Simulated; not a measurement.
# triplet F2 at 6 levels

Aim: a comparison of 6 runs (UHF/cc-pVTZ, UB3LYP/6-31G*, UCAM-B3LYP/cc-pVTZ, UPBE-QIDH/cc-pVTZ, RPA@PBE/cc-pVTZ, UMP2/cc-pVTZ) of triplet F2. 

Program for the calculation: unnamed code.

18 further runs of the same task are left out: 18 set aside as unsound or not needed.

**Experimental background.**

The values below, for gaseous F₂ in its electronic ground state, are compiled in reference works and serve as a guide rather than as fine tests. The bond dissociation energy is given as 37.8 kcal/mol at 298 K [1], 156 kJ/mol [3] and 1.66 eV [2]. The last exceeds the usual zero-kelvin value of 1.60 eV by about the zero-point energy. A static calculation without spin–orbit coupling gives a well deeper than the zero-kelvin dissociation energy by about 0.09 eV: some 0.06 eV is zero-point energy, and 0.03 eV comes from the spin–orbit lowering of the two separated atoms. The dissociation enthalpy at 298 K lies about 0.04 eV above the zero-kelvin value.

The equilibrium bond length is 1.4119 Å from Raman spectroscopy [4], also listed as 1.41 Å [2]. An old value of 1.435 Å [5] is too long. The rotational constant, 0.89 cm⁻¹ [9], agrees with the shorter distance; the longer one would give about 0.86 cm⁻¹.

For the stretching vibration, the harmonic constant is 916.6 cm⁻¹ [2], and this is the number to set beside a harmonic calculation. An older value of 892 cm⁻¹ [8] lies near the observed fundamental, which anharmonicity places some 20 cm⁻¹ below the harmonic constant.

The first ionisation energy is 15.686 eV [2] or, rounded, 15.7 eV [6]; an old value of 15.83 eV [7] is high against the usual 15.7 eV. The electron affinity is 2.96 eV [10], an older value slightly below the usual 3.0–3.1 eV. It is to be compared with a calculation in which the anion is relaxed to its own, much longer bond length. The polarizability volume is 1.3 Å³ [11], a rounded older value.

Sources

[1] a printed reference work, on bond dissociation energies of gaseous molecules
[2] a printed reference work, on atomic polarizabilities and spectroscopic constants of diatomic molecules
[3] a printed reference work, on preparation and properties of halogen fluorides
[4] a printed reference work, on bond lengths and angles of gas-phase inorganic molecules
[5] a printed reference work, on semiempirical orbital calculations compared with observed diatomic molecules
[6] a printed reference work, on Hartree-Fock wave functions of diatomic molecules
[7] a printed reference work, on ionisation energies of atoms and small molecules
[8] a printed reference work, on real-space finite-difference calculations of diatomic molecules
[9] a printed reference work, on rotational energy levels and spectroscopy of linear molecules
[10] a printed reference work, on molecular dipole moments, polarizabilities and electron affinities
[11] a printed reference work, on intermolecular forces, dipole moments and molecular polarizabilities

The runs below aren't set against these values.

**1. The molecule**

The species is F2 (2 atoms), meant as a triplet with charge 0. SMILES of the parent species: `FF`. The shape is that of a PBE0-D4/def2-TZVP optimisation. That shape belongs to the parent species and isn't relaxed for this state.

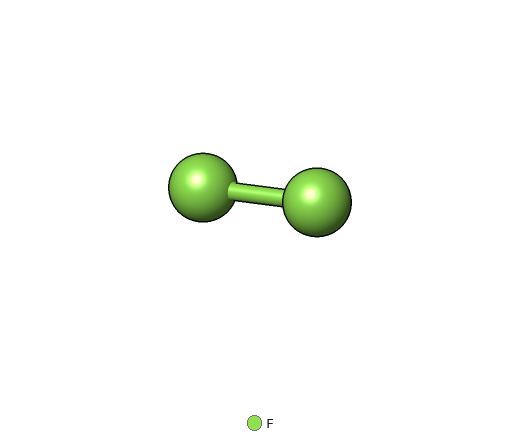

The structure, seen from a chosen angle (fluorine green).

**2. A single-point energy at UHF/cc-pVTZ (run 1)**

Input file job.yaml:

```yaml
basis:
  gaussian: {orbitals: cc-pVTZ}
crystal:
  periodic: [false, false, false]
  atoms:
    - {symbol: F, position_ang: [-0.583900, 0.212400, -0.295000]}
    - {symbol: F, position_ang: [0.583900, -0.212400, 0.295000]}
output: {orbitals: {seedname: orbitals}}
hamiltonian: {xc: hf}
magnetization: {spin_polarized: true, initial_magnetization: 2}
accuracy: high
```

Launch:

```
dft run job.yaml --threads 1 --pin off --max-ram 3480MiB --events-out events.jsonl --progress --plain --runs-dir runs
```

Standard output:

```text
Warning: RAYON_NUM_THREADS=1 ignored (pool sized by the plan → 1); use --threads N
Functional definition: HF
  name "HF"
  exchange = exact_x
  correlation = 0
852 factors; integrals over basis functions are off by at most 2.5e-9 eV
mean field evaluation 1: about -5404.5002 eV, gradient 1.3e1 eV
mean field evaluation 2: about -5404.5628 eV, gradient 1.3e1 eV
mean field evaluation 4: about -5405.1500 eV, gradient 1.2e0 eV
mean field evaluation 8: about -5405.1594 eV, gradient 6.4e-5 eV
mean field evaluation 16: about -5405.1594 eV, gradient 6.0e-5 eV
mean field evaluation 32: about -5405.2279 eV, gradient 1.3e0 eV
mean field evaluation 64: about -5395.9829 eV, gradient 3.1e1 eV
mean field evaluation 96: about -5405.1920 eV, gradient 6.2e-1 eV
mean field evaluation 128: about -5405.4434 eV, gradient 9.6e-8 eV
mean field -5405.44343891 eV, -198.6463824390 hartree, gradient 9.6e-8 eV, S^2 2.018720; 4 other end points of the search recorded, 0 dependent functions left out
reference -5405.44343891 eV, -198.6463824390 hartree; 10, 8 occupied and 50, 52 virtual orbitals, 852 factors
Total energy: -5405.44343891 eV, -198.6463824390 hartree
```

Wall time 1.5 s (1 thread of Intel Xeon Platinum 8488C (Sapphire Rapids), shared host); peak memory 0.12 GiB.

**3. A single-point energy at UB3LYP/6-31G(d) (spherical functions) (run 2)**

Input file input.yaml:

```yaml
basis:
  gaussian:
    orbitals: 6-31G_st_-spherical.json
crystal:
  periodic: [false, false, false]
  atoms:
    - {symbol: F, position_ang: [-0.583900, 0.212400, -0.295000]}
    - {symbol: F, position_ang: [0.583900, -0.212400, 0.295000]}
accuracy: high
output:
  orbitals: {seedname: orbitals}
magnetization:
  spin_polarized: true
  initial_magnetization: 2
hamiltonian:
  xc: {name: B3LYP}
```

The basis set 6-31G* is read from a file made from the Basis Set Exchange's data (not shown).

Launch:

```
dft run input.yaml --threads 1 --pin off --max-ram 3480MiB --events-out events.jsonl --progress --plain --runs-dir runs
```

Standard output:

```text
Warning: RAYON_NUM_THREADS=1 ignored (pool sized by the plan → 1); use --threads N
Functional definition: B3LYP
  name "B3LYP"
  parameter a0 = 0.2
  parameter ax = 0.72
  parameter ac = 0.81
  exchange = (1 - a0 - ax)*slater_x + ax*b88_x + a0*exact_x
  correlation = (1 - ac)*vwn_rpa_c + ac*lyp_c
481 factors; integrals over basis functions are off by at most 4.3e-9 eV
mean field evaluation 1: about -5424.7314 eV, gradient 7.9e0 eV
mean field evaluation 2: about -5424.8613 eV, gradient 4.8e0 eV
mean field evaluation 4: about -5424.9249 eV, gradient 1.5e-1 eV
mean field evaluation 8: about -5425.0116 eV, gradient 6.7e-3 eV
mean field evaluation 16: about -5425.0116 eV, gradient 1.2e-7 eV
mean field -5425.01160244 eV, -199.3654991848 hartree, gradient 1.0e-8 eV, S^2 2.004892; 0 other end points of the search recorded, 0 dependent functions left out
reference -5425.01161288 eV, -199.3654995685 hartree; 10, 8 occupied and 18, 20 virtual orbitals, 481 factors
Total energy: -5425.01161288 eV, -199.3654995685 hartree
```

Wall time 1.2 s (1 thread of Intel Xeon Platinum 8488C (Sapphire Rapids), shared host); peak memory 0.12 GiB.

Run 3 isn't shown in full; the table further down has it.

**4. The energy at UPBE-QIDH/cc-pVTZ (run 4)**

Input file run.yaml:

```yaml
crystal:
  periodic: [false, false, false]
  atoms:
    - {symbol: F, position_ang: [-0.583900, 0.212400, -0.295000]}
    - {symbol: F, position_ang: [0.583900, -0.212400, 0.295000]}
basis:
  gaussian:
    orbitals: cc-pVTZ
total_charge: 0
magnetization:
  spin_polarized: true
  initial_magnetization: 2
hamiltonian:
  xc: {name: PBE-QIDH}
correlation:
  frozen_orbitals: {F: 1}
accuracy: high
output: {orbitals: {seedname: orbitals}}
```

Launch:

```
dft run run.yaml --threads 1 --pin off --max-ram 3480MiB --events-out events.jsonl --progress --plain --runs-dir runs
```

Standard output, shortened:

```text
Warning: RAYON_NUM_THREADS=1 ignored (pool sized by the plan → 1); use --threads N
Functional definition: PBE-QIDH
  name "PBE-QIDH"
[...]
852 factors; integrals over basis functions are off by at most 2.5e-9 eV
[...]
mean field -5416.38186294 eV, -199.0483621076 hartree, gradient 3.1e-8 eV, S^2 2.020954; 6 other end points of the search recorded, 0 dependent functions left out
2 core orbitals not correlated: weight in the atoms' cores, before any rotation towards them, 1.000 or more for the frozen orbitals, at most 0.000 for the correlated occupied ones
reference -5416.38186316 eV, -199.0483621156 hartree; 8, 6 occupied and 50, 52 virtual orbitals, 852 factors
second order -14.87948352 eV of doubles, -0.00000000 eV of singles
Total energy: -5421.34169100 eV, -199.2306324269 hartree
```

Run time: 8.7 s. Hardware: 1 thread of Intel Xeon Platinum 8488C (Sapphire Rapids), shared host; peak memory 0.17 GiB.

Run 5 isn't shown in full; the table further down has it.

**5. A single-point energy at UMP2/cc-pVTZ (run 6)**

Input file in.yaml:

```yaml
basis:
  gaussian:
    orbitals: cc-pVTZ
crystal:
  periodic: [false, false, false]
  atoms:
    - symbol: F
      position_ang: [-0.583900, 0.212400, -0.295000]
    - symbol: F
      position_ang: [0.583900, -0.212400, 0.295000]
magnetization:
  spin_polarized: true
  initial_magnetization: 2
correlation:
  method: mp2
  frozen_orbitals: {F: 1}
accuracy: high
```

Launch:

```
dft run in.yaml --threads 1 --pin off --max-ram 3480MiB --events-out events.jsonl --progress --plain --runs-dir runs
```

Standard output, shortened:

```text
Warning: RAYON_NUM_THREADS=1 ignored (pool sized by the plan → 1); use --threads N
[... 2 set-up lines as earlier in the session ...]
[...]
852 factors; integrals over basis functions are off by at most 2.5e-9 eV
[...]
mean field -5405.44343891 eV, -198.6463824390 hartree, gradient 9.6e-8 eV, S^2 2.018720; 7 other end points of the search recorded, 0 dependent functions left out
2 core orbitals not correlated: weight in the atoms' cores, before any rotation towards them, 1.000 or more for the frozen orbitals, at most 0.000 for the correlated occupied ones
reference -5405.44343891 eV, -198.6463824390 hartree; 8, 6 occupied and 50, 52 virtual orbitals, 852 factors
second order -12.25945258 eV of doubles, -0.00000000 eV of singles
Total energy: -5417.70289149 eV, -199.0969090114 hartree
```

Wall time 2.6 s (1 thread of Intel Xeon Platinum 8488C (Sapphire Rapids), shared host); peak memory 0.13 GiB.

**6. The series**

```tsv
run	level	frozen core orbitals	energy (Eh)	HOMO energy (eV)	LUMO energy (eV)	⟨S²⟩	wall time
1	UHF/cc-pVTZ	–	-198.646382	-14.75	0.67	2.019	1.5 s
2	UB3LYP/6-31G* (spherical functions)	–	-199.365500	-6.73	-6.21	2.005	1.2 s
3	UCAM-B3LYP/cc-pVTZ	–	-199.411151	-9.39	-5.16	2.007	2.1 s
4	UPBE-QIDH/cc-pVTZ	2	-199.230632	-12.31	-3.22	2.021	8.7 s
5	RPA@PBE/cc-pVTZ	2	-199.375475	–	–	2.003	2.4 s
6	UMP2/cc-pVTZ	2	-199.096909	–	–	2.019	2.6 s
```

**7. Summary of results**

| quantity | value |
| --- | --- |
| run 6: total energy | -199.09691 Eh |
| run 6: correlation energy (2 core orbitals frozen) | -450.5 mEh |
| run 6: ⟨S²⟩ of the reference determinant | 2.019 |

Totals of different functionals can't be ranked against each other. All runs together took 19 s, the longest 8.7 s.
